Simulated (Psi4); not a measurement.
**InCl (SMILES [Cl][In]): MP2/def2-SV(P) (density fitting, core potential, density fitting for correlation, sweep point 1)**

What is the vertical ionisation energy of InCl at MP2/def2-SV(P) (density fitting, core potential, density fitting for correlation, sweep point 1)? 

Program for the calculation: Psi4 1.11.

**Experimental background.**

These values, all taken from reference works, describe free InCl in the gas phase, not solid indium(I) chloride. In the ¹Σ ground state the bond length is 2.4012 Å [4]. Microwave spectroscopy gives Bₑ = 0.1090580 cm⁻¹ for ¹¹⁵In³⁵Cl in the X ¹Σ⁺ state [3], which corresponds to the same bond length. The harmonic wavenumber ωₑ of that state, from electronic band spectra, is 317.4 cm⁻¹ [3], to be compared with a computed harmonic value. In the excited A ³Π₀⁺ state the bond is shorter and stiffer: band spectra give rₑ = 2.333 Å, Bₑ = 0.1155 cm⁻¹ and ωₑ = 340.3 cm⁻¹ [3].

The dissociation energy D₀ of ¹¹⁵In³⁵Cl is given as 428 kJ/mol [1] and, from thermochemical data with spectroscopic evidence, as 4.44 eV [3], which is the same energy in other units. Another compilation gives 435 kJ/mol for the bond strength [2]. The difference of 7 kJ/mol is smaller than the effect of spin-orbit coupling, which lowers the separated atoms, chiefly indium, more than the molecule. A calculation that omits it overestimates the dissociation energy by roughly 20 kJ/mol (0.2 eV), before any other error.

The first ionisation energy is listed as 9.51 eV, a value that its source marks as less certain [6], while photoelectron spectroscopy gives a vertical value of 9.75 eV [3]. The latter is the one to set beside an energy difference computed at the geometry of the neutral molecule. In the ultraviolet, molecular absorption spectrometry uses a wavelength of 267.2 nm [5].

Microwave spectroscopy gives nuclear quadrupole coupling constants e²Qq of −657 MHz at indium and −13.7 MHz at chlorine [7]. A second compilation lists 657.48 MHz for ¹¹⁵In [8], which matches the microwave result in magnitude but not in sign, and is best read as a magnitude. The chlorine coupling is far weaker than in a free chlorine atom, as expected for a strongly ionic bond.

Sources

[1] a printed reference work, on Group 13 diatomic hydrides and halides
[2] a printed reference work, on melting points, boiling points and bond dissociation energies
[3] a printed reference work, on spectroscopic constants of diatomic indium halides
[4] a printed reference work, on bond properties of heteronuclear diatomic molecules
[5] a printed reference work, on molecular absorption spectrometry of diatomic metal halides
[6] a printed reference work, on gas-phase ionization energies and ion thermochemistry of chlorine compounds
[7] a printed reference work, on nuclear quadrupole coupling in group III compounds
[8] a printed reference work, on nuclear quadrupole resonance data for metal compounds

This is context; the session makes no direct comparison.

## (1) The molecule

The species is InCl (2 atoms), meant as a singlet with charge 0. As SMILES, `[Cl][In]`. Geometry: a GFN2-xTB relaxation, a rough one for these elements and not checked as a minimum.

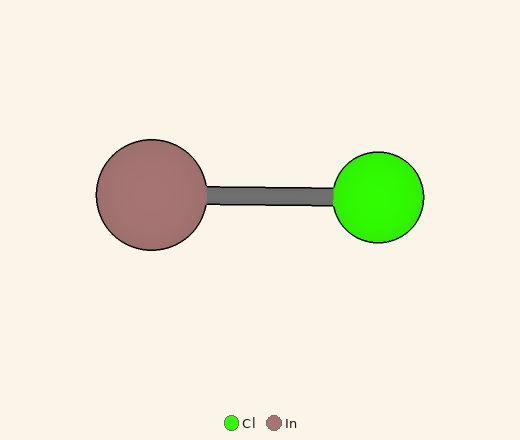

Viewed from a chosen angle; chlorine green, indium brown.

## (2) The energy at MP2/def2-SV(P) (density fitting, core potential, density fitting for correlation, sweep point 1)

The input, calc.py:

```python
import psi4

psi4.set_memory(1600000000)
psi4.set_num_threads(1)
psi4.set_output_file('psi4.out', False)

mol = psi4.geometry("""
Cl     0.000000     0.000000     0.000000
In     0.000000     0.000000     2.385660
symmetry c1
""")

options = {'basis': 'def2-SV(P)', 'puream': True, 'scf_type': 'df', 'num_frozen_docc': 9}
psi4.set_options(options)

e, wfn = psi4.energy('mp2', return_wfn=True)
print(f'total energy {e:.8f} hartree = {e * 27.211386:.5f} eV')
```

Run with:

```sh
$ python calc.py
```

psi4.out:

```text
[...]
    !!!  WARNING: ECP capability is in beta. Please check occupations closely.  !!!
[...]
  Running in c1 symmetry.
[...]
  Nuclear repulsion =   79.188259940305812
[...]
  Multiplicity = 1
[...]
  Nalpha       = 19
  Nbeta        = 19
[...]
    Number of basis functions: 44
[...]
   @DF-RHF iter   1:  -648.61087514254882   -1.34630e+00   5.72023e-03 ADIIS/DIIS
[...]
   @DF-RHF iter  10:  -648.64716867172262   -1.93268e-12   3.62716e-09 DIIS
[...]
    Orbital Energies [Eh]
    ---------------------
    Doubly Occupied:
       1A   -104.732034     2A    -10.494508     3A     -7.968485
       4A     -7.966959     5A     -7.966959     6A     -5.394630
       7A     -3.649637     8A     -3.649637     9A     -3.644526
      10A     -1.059348    11A     -1.035993    12A     -1.035993
      13A     -1.030697    14A     -1.030697    15A     -0.990700
      16A     -0.500789    17A     -0.418912    18A     -0.418912
      19A     -0.331270
[...]
  @DF-RHF Final Energy:  -648.64716867172262
   => Energetics <=
    Nuclear Repulsion Energy =             79.1882599403058123
    One-Electron Energy =               -1129.0294809193726451
    Two-Electron Energy =                 401.1940523073441796
    Total Energy =                       -648.6471686717225111
[...]
 Multipole Moments:
 ------------------------------------------------------------------------------------
     Multipole            Electronic (a.u.)      Nuclear  (a.u.)        Total (a.u.)
 ------------------------------------------------------------------------------------
 L = 1.  Multiply by 2.5417464519 to convert [e a0] to [Debye]
 Dipole X            :          0.0000000            0.0000000            0.0000000
 Dipole Y            :         -0.0000000            0.0000000           -0.0000000
 Dipole Z            :         37.8591758          -36.6687104            1.1904655
 Magnitude           :                                                    1.1904655
[...]
```

On the terminal:

```text
total energy -648.84103566 hartree = -17655.86387 eV
```

It took 2.1 s on 1 thread of Intel Xeon Platinum 8259CL at 2.50GHz (Skylake/Cascade Lake), shared host; peak memory 0.19 GiB.

## (3) The doublet cation

The input, clin.py:

```python
import psi4

psi4.set_memory(1600000000)
psi4.set_num_threads(1)
psi4.core.set_output_file('run.log', False)

geom = psi4.geometry("""
1 2
Cl     0.000000     0.000000     0.000000
In     0.000000     0.000000     2.385660
symmetry c1
""")

psi4.set_options({
    'basis': 'def2-SV(P)',
    'reference': 'uhf',
    'puream': True,
    'scf_type': 'df',
    'num_frozen_docc': 9,
    'maxiter': 150,
})

e_tot, wfn = psi4.energy("mp2", molecule=geom, return_wfn=True)
print('E =', round(e_tot, 9))
```

Run with:

```sh
$ python clin.py
```

run.log:

```text
[...]
    !!!  WARNING: ECP capability is in beta. Please check occupations closely.  !!!
[...]
  Running in c1 symmetry.
[...]
  Nuclear repulsion =   79.188259940305812
[...]
  Multiplicity = 2
[...]
  Nalpha       = 19
  Nbeta        = 18
[...]
    Number of basis functions: 44
[...]
   @DF-UHF iter   1:  -648.26770935109630   -1.00313e+00   5.60591e-03 ADIIS/DIIS
[...]
   @DF-UHF iter  14:  -648.33711291271322   -1.13687e-13   3.54546e-09 DIIS
[...]
   @S^2 Observed:                7.877871087E-01
[...]
    Orbital Energies [Eh]
    ---------------------
    Alpha Occupied:
       1A   -105.005877     2A    -10.765932     3A     -8.248829
       4A     -8.235690     5A     -8.235690     6A     -5.686204
       7A     -3.940242     8A     -3.940242     9A     -3.936908
      10A     -1.344234    11A     -1.325694    12A     -1.325694
      13A     -1.322080    14A     -1.322080    15A     -1.265799
      16A     -0.769573    17A     -0.662913    18A     -0.662913
      19A     -0.627638
    Alpha Virtual:
      20A     -0.195986    21A     -0.195986    22A     -0.110334
      23A      0.035593    24A      0.077217    25A      0.077217
[...]
  @DF-UHF Final Energy:  -648.33711291271322
   => Energetics <=
    Nuclear Repulsion Energy =             79.1882599403058123
    One-Electron Energy =               -1118.6631581922868008
    Two-Electron Energy =                 391.1377853392676229
    Total Energy =                       -648.3371129127133372
  UHF NO Occupations:
  HONO-2 :   17  A 1.9994665
  HONO-1 :   18  A 1.9820006
[...]
 Multipole Moments:
 ------------------------------------------------------------------------------------
     Multipole            Electronic (a.u.)      Nuclear  (a.u.)        Total (a.u.)
 ------------------------------------------------------------------------------------
 L = 1.  Multiply by 2.5417464519 to convert [e a0] to [Debye]
 Dipole X            :         -0.0000000            0.0000000           -0.0000000
 Dipole Y            :          0.0000000            0.0000000            0.0000000
 Dipole Z            :         38.2398853          -36.6687104            1.5711749
 Magnitude           :                                                    1.5711749
[...]
```

Standard output:

```text
E = -648.510130198
```

It took 2.2 s on 1 thread of Intel Xeon Platinum 8259CL at 2.50GHz (Skylake/Cascade Lake), shared host; peak memory 0.19 GiB.

## (4) Summary of results

At MP2/def2-SV(P) (density fitting, core potential, density fitting for correlation, sweep point 1), 9 core orbitals frozen:

```
                                                                  quantity          value
                                                singlet InCl: total energy  -648.84104 Eh
                         singlet InCl: HOMO energy (Hartree–Fock orbitals)       -9.01 eV
                         singlet InCl: LUMO energy (Hartree–Fock orbitals)        0.70 eV
                       singlet InCl: HOMO–LUMO gap (Hartree–Fock orbitals)        9.71 eV
                 singlet InCl: correlation energy (9 core orbitals frozen)     -193.9 mEh
                                              doublet cation: total energy  -648.51013 Eh
doublet cation: HOMO energy (Hartree–Fock orbitals) (highest over α and β)      -17.08 eV
 doublet cation: LUMO energy (Hartree–Fock orbitals) (lowest over α and β)       -7.87 eV
               doublet cation: correlation energy (9 core orbitals frozen)     -173.0 mEh
                         doublet cation: ⟨S²⟩ of the reference determinant          0.788
                        vertical ionisation energy (to the doublet cation)       9.004 eV
```

Removing an electron at fixed nuclei costs 9.00 eV (869 kJ/mol).
